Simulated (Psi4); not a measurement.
# SiH4 (silane): TPSS/cc-pVTZ

Aim: the vertical singlet–triplet gap of SiH4 (silane) at TPSS/cc-pVTZ, from 2 runs. The job is set up through a Python script.

The calculation is run with Psi4 1.11.

3 further runs of the same task are left out: 3 that didn't finish.

**Experimental background.**

All values here are for the gas-phase molecule and come from reference works, so they suit general comparison rather than fine tests. The Si–H bond length is given as 1.480 ± 0.005 Å [3], with 1.479 Å [1] and 1.481 Å [2] beside it.

The vibrational fundamentals include the symmetric stretch ν₁ (a₁) at 2187.0 cm⁻¹, the antisymmetric stretch ν₃ (t₂) at 2190.6 cm⁻¹ and the bend ν₄ (t₂) at 914.2 cm⁻¹ [7]. Anharmonicity puts the observed stretches roughly 80 cm⁻¹ below harmonic frequencies, far more than the gap between the two.

The standard enthalpy of formation of the gas is 34.3 kJ/mol [4]; another compilation gives 8.2 kcal/mol at 298.15 K [6], which is the same value within rounding. Relative to a static reaction energy from solid silicon and H₂, zero-point motion raises the enthalpy by about 20 kJ/mol, and thermal terms at room temperature lower it by about 10 kJ/mol.

The first ionisation energy is 11.00 ± 0.02 eV [10]. This corresponds to the adiabatic threshold; vertical ionisation lies more than 1 eV higher, because the cation distorts strongly from the tetrahedral shape.

For the Si 2p core level, Rydberg series limits in soft X-ray absorption lie at 107.2 eV (2p₃/₂) and 107.8 eV (2p₁/₂) [9]. The difference of 0.6 eV is the spin-orbit splitting. Photoelectron spectroscopy gives a Si 2p binding energy of 107.1 eV [12], slightly below both limits.

Gas-kinetic measurements give Arrhenius activation energies for hydrogen abstraction. For attack by CF₃ they are 4.9 kcal/mol with SiH₄ and 6.0 kcal/mol with SiD₄; for CH₃ they are 6.9 and 8.2 kcal/mol [8]. Deuteration thus raises the activation energy by 1.1 and 1.3 kcal/mol, in the direction expected from the lower zero-point energy of the Si–D bond. These are fitted rate parameters, not classical barrier heights.

The remaining values are less secure. The bend ν₂ (e) is listed at 974.6 cm⁻¹ [7], a little above the usual value of about 970 cm⁻¹. Stretching frequencies of 2180 cm⁻¹ (symmetric) and 2183 cm⁻¹ (antisymmetric) [1] are old and several cm⁻¹ too low. A formation enthalpy of 30.54 kJ/mol [5] is likewise an older figure, below the now usual 34 kJ/mol. The average dipole polarizability of 5.44 × 10⁻²⁴ cm³ [11] is unusually high, the usual value being about 4.8 × 10⁻²⁴ cm³.

Sources

[1] a printed reference work, on XH stretching frequencies of simple hydrides
[2] a printed reference work, on equilibrium geometries of small hydride molecules
[3] a printed reference work, on bond lengths and angles of inorganic molecules
[4] a printed reference work, on standard thermodynamic data of inorganic substances
[5] a printed reference work, on standard thermochemical data of inorganic and organic substances
[6] a printed reference work, on standard thermochemical properties of inorganic compounds
[7] a printed reference work, on vibrational frequencies of small polyatomic molecules
[8] a printed reference work, on gas-phase hydrogen abstraction by radicals from silanes
[9] a printed reference work, on synchrotron absorption and photoionization spectroscopy of molecules
[10] a printed reference work, on ionisation energies of gas-phase atoms and small molecules
[11] a printed reference work, on average electric dipole polarizabilities of molecules
[12] a printed reference work, on core-level binding energies from photoelectron spectroscopy

The runs below aren't set against these values.

## 1. Starting point

SiH4 has 5 atoms, charge 0, and is taken as a singlet. As SMILES, `[SiH4]`. The coordinates come from a PBE0-D4/def2-TZVP relaxation.

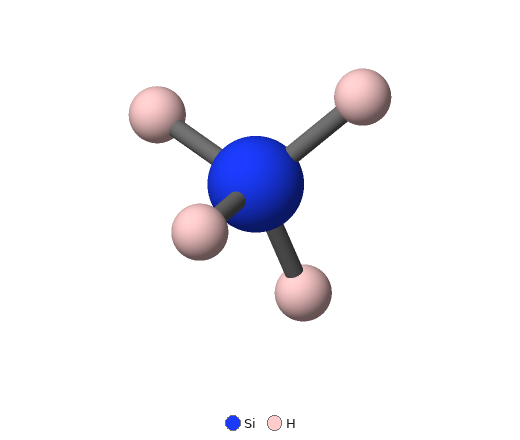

The structure, seen from a chosen angle (silicon blue, hydrogen pink).

## 2. Energy and gradient at TPSS/cc-pVTZ

calc.py reads:

```python
import psi4

psi4.set_memory(1600000000)
psi4.set_num_threads(1)
psi4.set_output_file('run.log', False)

molecule = psi4.geometry("""
Si     0.000000     0.000000    -0.000100
H      0.967600    -0.688400     0.890900
H     -1.331000     0.044900     0.656000
H     -0.105100    -0.740300    -1.282600
H      0.468500     1.383800    -0.264200
symmetry c1
no_reorient
no_com
""")

options = {'basis': 'cc-pVTZ', 'puream': True, 'e_convergence': 1e-09, 'd_convergence': 1e-08, 'scf_type': 'pk', 'dft_radial_points': 99, 'dft_spherical_points': 590}
psi4.set_options(options)

result, w = psi4.gradient('tpss', return_wfn=True)
print('gradient / Eh bohr^-1')
print(result.np.round(6))
print(f'energy = {w.energy():.10f} Eh')
```

Started as:

```bash
$ python calc.py
```

run.log (excerpt; [...] marks lines left out):

```text
[...]
  Running in c1 symmetry.
[...]
  Nuclear repulsion =   21.270588269772578
[...]
  Multiplicity = 1
[...]
  Nalpha       = 9
  Nbeta        = 9
[...]
    Number of basis functions: 90
[...]
   @RKS iter   1:  -291.87435652477336   -3.16384e-01   3.42554e-03 ADIIS/DIIS
[...]
   @RKS iter   8:  -291.92363256359437   -2.67164e-12   4.52063e-09 DIIS
[...]
    Orbital Energies [Eh]
    ---------------------
    Doubly Occupied:
       1A    -65.689780     2A     -5.113332     3A     -3.487425
       4A     -3.487425     5A     -3.487424     6A     -0.504983
       7A     -0.322459     8A     -0.322441     9A     -0.322426
[...]
  @RKS Final Energy:  -291.92363256359437
   => Energetics <=
    Nuclear Repulsion Energy =             21.2705882697725777
    One-Electron Energy =                -445.6408356370250203
    Two-Electron Energy =                 154.8527256327013220
    DFT Exchange-Correlation Energy =     -22.4061108290432678
    Empirical Dispersion Energy =           0.0000000000000000
    VV10 Nonlocal Energy =                  0.0000000000000000
    Total Energy =                       -291.9236325635943672
[...]
 Multipole Moments:
 ------------------------------------------------------------------------------------
     Multipole            Electronic (a.u.)      Nuclear  (a.u.)        Total (a.u.)
 ------------------------------------------------------------------------------------
 L = 1.  Multiply by 2.5417464519 to convert [e a0] to [Debye]
 Dipole X            :         -0.0000012            0.0000000           -0.0000012
 Dipole Y            :         -0.0000073            0.0000000           -0.0000073
 Dipole Z            :          0.0022604           -0.0024566           -0.0001963
 Magnitude           :                                                    0.0001964
[...]
  -Total Gradient:
     Atom            X                  Y                   Z
    ------   -----------------  -----------------  -----------------
       1       -0.000002948970    -0.000017414986    -0.000033645880
       2       -0.000020283397     0.000011846191    -0.000005643421
       3        0.000021855701    -0.000004022199     0.000000486071
       4        0.000001661679     0.000013657413     0.000031000943
       5       -0.000000400174    -0.000005043360     0.000007678326
[...]
```

On the terminal:

```text
gradient / Eh bohr^-1
[[-3.0e-06 -1.7e-05 -3.4e-05]
 [-2.0e-05  1.2e-05 -6.0e-06]
 [ 2.2e-05 -4.0e-06  0.0e+00]
 [ 2.0e-06  1.4e-05  3.1e-05]
 [-0.0e+00 -5.0e-06  8.0e-06]]
energy = -291.9236325636 Eh
```

Wall time 38 s (1 thread of Intel Xeon Platinum 8223CL at 3.00GHz (Skylake/Cascade Lake), shared host); peak memory 1.1 GiB.

## 3. The triplet, same level

h4si.py reads:

```python
import psi4

psi4.set_memory(1600000000)
psi4.set_num_threads(1)
psi4.core.set_output_file('psi4.out', False)

geom = psi4.geometry("""
0 3
Si     0.000000     0.000000    -0.000100
H      0.967600    -0.688400     0.890900
H     -1.331000     0.044900     0.656000
H     -0.105100    -0.740300    -1.282600
H      0.468500     1.383800    -0.264200
units angstrom
symmetry c1
no_reorient
no_com
""")

psi4.set_options({
    'reference': 'uks',
    'puream': True,
    'e_convergence': 1e-09,
    'd_convergence': 1e-08,
    'scf_type': 'pk',
    'dft_radial_points': 99,
    'dft_spherical_points': 590,
    'maxiter': 100,
})

energy_value = psi4.gradient('tpss/cc-pVTZ')
print('gradient / Eh bohr^-1')
print(energy_value.np.round(6))
for k, v in sorted(psi4.core.scalar_variables().items()):
    print(f'{k:45s} {v:18.10f}')
```

Started as:

```bash
$ python h4si.py
```

psi4.out (excerpt; [...] marks lines left out):

```text
[...]
  Running in c1 symmetry.
[...]
  Nuclear repulsion =   21.270588269772578
[...]
  Multiplicity = 3
[...]
  Nalpha       = 10
  Nbeta        = 8
[...]
    Number of basis functions: 90
[...]
   @UKS iter   1:  -291.54215896131655    1.58138e-02   3.56419e-03 ADIIS/DIIS
[...]
   @UKS iter  30:  -291.61041932619287   -7.16227e-12   6.08863e-09 DIIS
[...]
   @S^2 Observed:                2.001975920E+00
[...]
  @UKS Final Energy:  -291.61041932619287
   => Energetics <=
    Nuclear Repulsion Energy =             21.2705882697725777
    One-Electron Energy =                -444.8103466711550027
    Two-Electron Energy =                 154.2686785790385215
    DFT Exchange-Correlation Energy =     -22.3393395038489757
    Empirical Dispersion Energy =           0.0000000000000000
    VV10 Nonlocal Energy =                  0.0000000000000000
    Total Energy =                       -291.6104193261928685
[...]
 Multipole Moments:
 ------------------------------------------------------------------------------------
     Multipole            Electronic (a.u.)      Nuclear  (a.u.)        Total (a.u.)
 ------------------------------------------------------------------------------------
 L = 1.  Multiply by 2.5417464519 to convert [e a0] to [Debye]
 Dipole X            :          0.4915471            0.0000000            0.4915471
 Dipole Y            :         -0.3500056            0.0000000           -0.3500056
 Dipole Z            :          0.4570536           -0.0024566            0.4545970
 Magnitude           :                                                    0.7555004
[...]
  -Total Gradient:
     Atom            X                  Y                   Z
    ------   -----------------  -----------------  -----------------
       1        0.111627434293    -0.079477732560     0.103052531417
       2       -0.081376523951     0.057937161909    -0.075166390520
       3       -0.003958507473     0.008365905612    -0.015212613460
       4       -0.011364008221     0.013076349769    -0.003197330290
       5       -0.014928492030     0.000097089778    -0.009476421617
[...]
```

Standard output:

```text
gradient / Eh bohr^-1
[[ 1.11627e-01 -7.94780e-02  1.03053e-01]
 [-8.13770e-02  5.79370e-02 -7.51660e-02]
 [-3.95900e-03  8.36600e-03 -1.52130e-02]
 [-1.13640e-02  1.30760e-02 -3.19700e-03]
 [-1.49280e-02  9.70000e-05 -9.47600e-03]]
CURRENT ENERGY                                   -291.6104193262
CURRENT REFERENCE ENERGY                         -291.6104193262
DD SOLVATION ENERGY                                 0.0000000000
DFT FUNCTIONAL TOTAL ENERGY                      -291.6104193262
DFT TOTAL ENERGY                                 -291.6104193262
DFT VV10 ENERGY                                     0.0000000000
DFT XC ENERGY                                     -22.3393395038
GRID ELECTRONS ALPHA                                9.9999999470
GRID ELECTRONS BETA                                 8.0000000099
GRID ELECTRONS TOTAL                               17.9999999569
NUCLEAR REPULSION ENERGY                           21.2705882698
ONE-ELECTRON ENERGY                              -444.8103466712
PCM POLARIZATION ENERGY                             0.0000000000
PE ENERGY                                           0.0000000000
SCF ITERATION ENERGY                             -291.6104193262
SCF ITERATIONS                                     30.0000000000
SCF TOTAL ENERGY                                 -291.6104193262
TWO-ELECTRON ENERGY                               154.2686785790
XC GRID RADIAL POINTS                              99.0000000000
XC GRID SPHERICAL POINTS                          590.0000000000
XC GRID TOTAL POINTS                           280346.0000000000
```

Run time: 2.5 min. Hardware: 1 thread of Intel Xeon Platinum 8223CL at 3.00GHz (Skylake/Cascade Lake), shared host; peak memory 1.1 GiB.

## 4. Summary of results

Level: TPSS/cc-pVTZ.

```
                                        quantity          value
                           singlet: total energy  -291.92363 Eh
                          singlet: dipole moment         0.00 D
                            singlet: HOMO energy       -8.77 eV
                            singlet: LUMO energy        0.56 eV
                          singlet: HOMO–LUMO gap        9.34 eV
               singlet: largest force on an atom     0.002 eV/Å
                           triplet: total energy  -291.61042 Eh
                          triplet: dipole moment         1.92 D
     triplet: HOMO energy (highest over α and β)       -1.08 eV
                                   triplet: ⟨S²⟩          2.002
               triplet: largest force on an atom     8.817 eV/Å
vertical energy of the triplet above the singlet       8.523 eV
```

At this shape the triplet lies 8.52 eV (822 kJ/mol) above the singlet.
